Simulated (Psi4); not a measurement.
# Cu2 (SMILES [Cu][Cu]) at MP3/def2-SVPD

Aim: the energy change on altering one bond length of Cu2 at MP3/def2-SVPD, from 2 runs. 

The calculation is run with Psi4 1.11.

15 further runs of the same task are left out: 15 that didn't finish.

**Experimental background.**

The values below describe the free Cu₂ molecule and are all taken from reference works. The spectroscopic constants refer to its ¹Σg⁺ ground state.

Supersonic beam spectroscopy, applied to dimers in a jet, gives a first ionisation potential of 7.894 ± 0.015 eV [2]. A second compilation lists 7.90 eV [1], the same within that uncertainty. The jet work also gives a harmonic stretching frequency of 266.1 cm⁻¹ [2]. Compiled spectroscopic data put ωe at 266.4 cm⁻¹ [6], while another value from gas-phase spectroscopy is 264.55 cm⁻¹ [3]. These three frequencies span just under 2 cm⁻¹.

Optical spectroscopy of the gas-phase dimer gives an equilibrium bond length of 2.220 Å [2]. A compiled distance of 4.19 a.u. [7] agrees with this to within 0.01 Å. Another compilation has 2.21 Å [6], slightly below the usual 2.22 Å and possibly truncated, so 2.220 Å is the better reference.

High-temperature mass spectrometry gives a dissociation energy D₀ of 2.04 eV, corrected to 0 K with partition functions [3]. Compiled bond energies of 46 kcal/mol [4] and 45 ± 2 kcal/mol [5] correspond to about 2.0 eV, and the mass-spectrometric result lies right at the upper limit of the range quoted for the latter. A well depth Dₑ calculated with fixed nuclei should be compared with D₀ only after subtracting the zero-point energy of the stretch, about 0.02 eV.

Thermochemical tables give a standard enthalpy of formation of 484.2 kJ/mol for the gaseous dimer [8]. This is measured from solid copper, so it combines the cost of vaporising two atoms with the energy regained when they bind, and is not itself a bond energy.

Sources

[1] a printed reference work, on ionic radii, ionisation potentials and electron affinities
[2] a printed reference work, on bond lengths and energies of transition metal dimers
[3] a printed reference work, on spectroscopic constants of transition-metal dimer molecules
[4] a printed reference work, on lone pairs, electronegativity and diatomic bond energies
[5] a printed reference work, on relativistic effects in heavy metal hydrides and dimers
[6] a printed reference work, on molecular orbitals and spectroscopic parameters of dimers
[7] a printed reference work, on real-space finite-difference calculations of diatomic molecules
[8] a printed reference work, on standard thermodynamic properties of inorganic substances

The runs below aren't set against these values.

## Step 1: Starting point

The species is Cu2 (2 atoms), meant as a singlet with charge 0. SMILES: `[Cu][Cu]`. The bond length is the measured one.

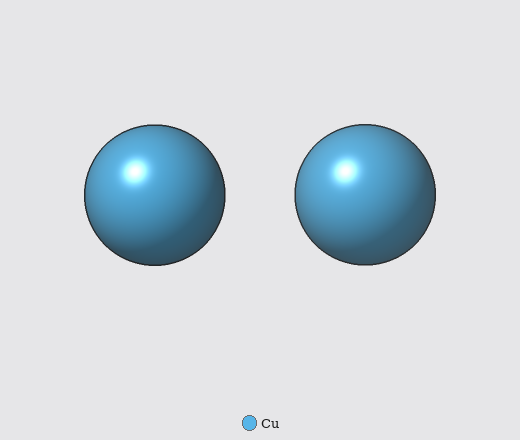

The structure, seen from a chosen angle (copper blue).

## Step 2: The energy at MP3/def2-SVPD

Contents of run_ase.py:

```python
import numpy as np
from ase.calculators.psi4 import Psi4
from ase import Atoms

atoms = Atoms(['Cu', 'Cu'], positions=[
    [0.000000, 0.000000, 0.000000],
    [0.000000, 0.000000, 2.219700],
])
calc = Psi4(atoms=atoms, method='mp3', basis='def2-SVPD', memory='1600MB', num_threads=1, charge=0, multiplicity=1, label='calc')
calc.psi4.set_options({'puream': True, 'e_convergence': 1e-09, 'd_convergence': 1e-08, 'scf_type': 'pk', 'num_frozen_docc': 10, 'mp_type': 'conv'})
atoms.calc = calc

print(f'energy: {atoms.get_potential_energy():.6f} eV')
```

Started as:

```bash
$ python run_ase.py
```

calc.dat, cut to the lines that bear on the results:

```text
[...]
  Running in c1 symmetry.
[...]
  Nuclear repulsion =  200.494676836270656
[...]
  Multiplicity = 1
[...]
  Nalpha       = 29
  Nbeta        = 29
[...]
    Number of basis functions: 68
[...]
   @RHF iter   1: -3274.05663041383968   -3.67553e+00   4.03189e-02 ADIIS/DIIS
[...]
   @RHF iter  13: -3277.39748615908229   -2.72848e-11   5.72785e-09 DIIS
[...]
    Orbital Energies [Eh]
    ---------------------
    Doubly Occupied:
       1A   -328.754759     2A   -328.754731     3A    -40.792547
       4A    -40.792540     5A    -35.602675     6A    -35.602667
       7A    -35.602363     8A    -35.602363     9A    -35.602345
      10A    -35.602345    11A     -4.987986    12A     -4.987144
      13A     -3.307275    14A     -3.300400    15A     -3.300400
      16A     -3.300154    17A     -3.299799    18A     -3.299799
      19A     -0.495880    20A     -0.485880    21A     -0.485880
      22A     -0.469212    23A     -0.469212    24A     -0.462665
      25A     -0.462665    26A     -0.447585    27A     -0.447585
      28A     -0.435599    29A     -0.229242
[...]
  @RHF Final Energy: -3277.39748615908229
   => Energetics <=
    Nuclear Repulsion Energy =            200.4946768362706564
    One-Electron Energy =               -4981.0169315821640339
    Two-Electron Energy =                1503.1247685868113422
    Total Energy =                      -3277.3974861590822911
[...]
 Multipole Moments:
 ------------------------------------------------------------------------------------
     Multipole            Electronic (a.u.)      Nuclear  (a.u.)        Total (a.u.)
 ------------------------------------------------------------------------------------
 L = 1.  Multiply by 2.5417464519 to convert [e a0] to [Debye]
 Dipole X            :         -0.0000000            0.0000000           -0.0000000
 Dipole Y            :          0.0000000            0.0000000            0.0000000
 Dipole Z            :          0.0000000            0.0000000            0.0000000
 Magnitude           :                                                    0.0000000
[...]
	SCS-MP2 Total Energy (a.u.)        : -3278.07916287881380
	SOS-MP2 Total Energy (a.u.)        : -3278.03486176768956
[...]
	SOS-PI-MP2 Total Energy (a.u.)     : -3278.08389066065911
[...]
	MP2 Total Energy (a.u.)            : -3278.16776510106320
[...]
	SCS-MP3 Total Energy (a.u.)        : -3278.04659695091686
[...]
	MP3 Total Energy (a.u.)            : -3278.03750138947589
[...]
```

The script printed:

```text
energy: -89199.943853 eV
```

It took 3.6 s on 1 thread of Intel Xeon Platinum 8488C (Sapphire Rapids), shared host; peak memory 0.32 GiB.

## Step 3: The distorted shape

Contents of job.py:

```python
import psi4

psi4.set_memory(1600000000)
psi4.set_num_threads(1)
psi4.core.set_output_file('cu2.out', False)

molecule = psi4.geometry("""
Cu     0.000000     0.000000    -1.775800
Cu     0.000000     0.000000     2.219700
symmetry c1
no_reorient
no_com
""")

psi4.set_options({
    'puream': True,
    'e_convergence': 1e-09,
    'd_convergence': 1e-08,
    'scf_type': 'pk',
    'num_frozen_docc': 10,
    'mp_type': 'conv',
})

energy_value, wavefunction = psi4.energy('mp3/def2-SVPD', return_wfn=True)
print(f'total energy {energy_value:.8f} hartree = {energy_value * 27.211386:.5f} eV')
```

Started as:

```bash
$ python job.py
```

cu2.out, cut to the lines that bear on the results:

```text
[...]
  Running in c1 symmetry.
[...]
  Nuclear repulsion =  111.384816461887127
[...]
  Multiplicity = 1
[...]
  Nalpha       = 29
  Nbeta        = 29
[...]
    Number of basis functions: 68
[...]
   @RHF iter   1: -3274.07919461891970   -4.71975e+00   3.93214e-02 DIIS/ADIIS
[...]
   @RHF iter  12: -3277.35116842717616   -8.32188e-11   8.96438e-09 DIIS
[...]
    Orbital Energies [Eh]
    ---------------------
    Doubly Occupied:
       1A   -328.764771     2A   -328.764765     3A    -40.800437
       4A    -40.800435     5A    -35.611077     6A    -35.611077
       7A    -35.611075     8A    -35.611075     9A    -35.610832
      10A    -35.610825    11A     -5.001117    12A     -5.001112
      13A     -3.317104    14A     -3.317104    15A     -3.317086
      16A     -3.317086    17A     -3.316718    18A     -3.316662
      19A     -0.483805    20A     -0.483805    21A     -0.483776
      22A     -0.483776    23A     -0.483357    24A     -0.483357
      25A     -0.483085    26A     -0.483085    27A     -0.482567
      28A     -0.481880    29A     -0.181923
[...]
  @RHF Final Energy: -3277.35116842717616
   => Energetics <=
    Nuclear Repulsion Energy =            111.3848164618871266
    One-Electron Energy =               -4802.0424249123843765
    Two-Electron Energy =                1413.3064400233208744
    Total Energy =                      -3277.3511684271761624
[...]
 Multipole Moments:
 ------------------------------------------------------------------------------------
     Multipole            Electronic (a.u.)      Nuclear  (a.u.)        Total (a.u.)
 ------------------------------------------------------------------------------------
 L = 1.  Multiply by 2.5417464519 to convert [e a0] to [Debye]
 Dipole X            :         -0.0000000            0.0000000           -0.0000000
 Dipole Y            :         -0.0000000            0.0000000           -0.0000000
 Dipole Z            :        -24.3266333           24.3266334            0.0000001
 Magnitude           :                                                    0.0000001
[...]
	SCS-MP2 Total Energy (a.u.)        : -3278.00572291340632
	SOS-MP2 Total Energy (a.u.)        : -3277.96444714913150
[...]
	SOS-PI-MP2 Total Energy (a.u.)     : -3278.01162243543558
[...]
	MP2 Total Energy (a.u.)            : -3278.08827444195595
[...]
	SCS-MP3 Total Energy (a.u.)        : -3277.97765919305857
[...]
	MP3 Total Energy (a.u.)            : -3277.97601956056405
[...]
```

On the terminal:

```text
total energy -3277.97601956 hartree = -89198.27077 eV
```

Wall time 3.9 s (1 thread of Intel Xeon Platinum 8488C (Sapphire Rapids), shared host); peak memory 0.3 GiB.

## Step 4: Results

Level: MP3/def2-SVPD, 10 core orbitals frozen.

```
                                                           quantity           value
                                          first shape: total energy  -3278.03750 Eh
                   first shape: HOMO energy (Hartree–Fock orbitals)        -6.24 eV
                   first shape: LUMO energy (Hartree–Fock orbitals)         0.45 eV
                 first shape: HOMO–LUMO gap (Hartree–Fock orbitals)         6.69 eV
          first shape: correlation energy (10 core orbitals frozen)      -640.0 mEh
                                      distorted shape: total energy  -3277.97602 Eh
               distorted shape: HOMO energy (Hartree–Fock orbitals)        -4.95 eV
               distorted shape: LUMO energy (Hartree–Fock orbitals)        -0.61 eV
             distorted shape: HOMO–LUMO gap (Hartree–Fock orbitals)         4.34 eV
      distorted shape: correlation energy (10 core orbitals frozen)      -624.9 mEh
energy change with the Cu1–Cu2 bond stretched from 2.220 to 3.995 Å        1.673 eV
```

In words: One bond (distorted shape) is far stretched, which a spin-restricted single reference describes badly; perturbation theory on it can break down and give far too much correlation. With the Cu1–Cu2 bond stretched from 2.220 to 3.995 Å the energy rises by 1.67 eV (39 kcal/mol). The first shape isn't relaxed at this level, so the change isn't measured from a minimum. A restricted reference can't describe the breaking bond well at this length.
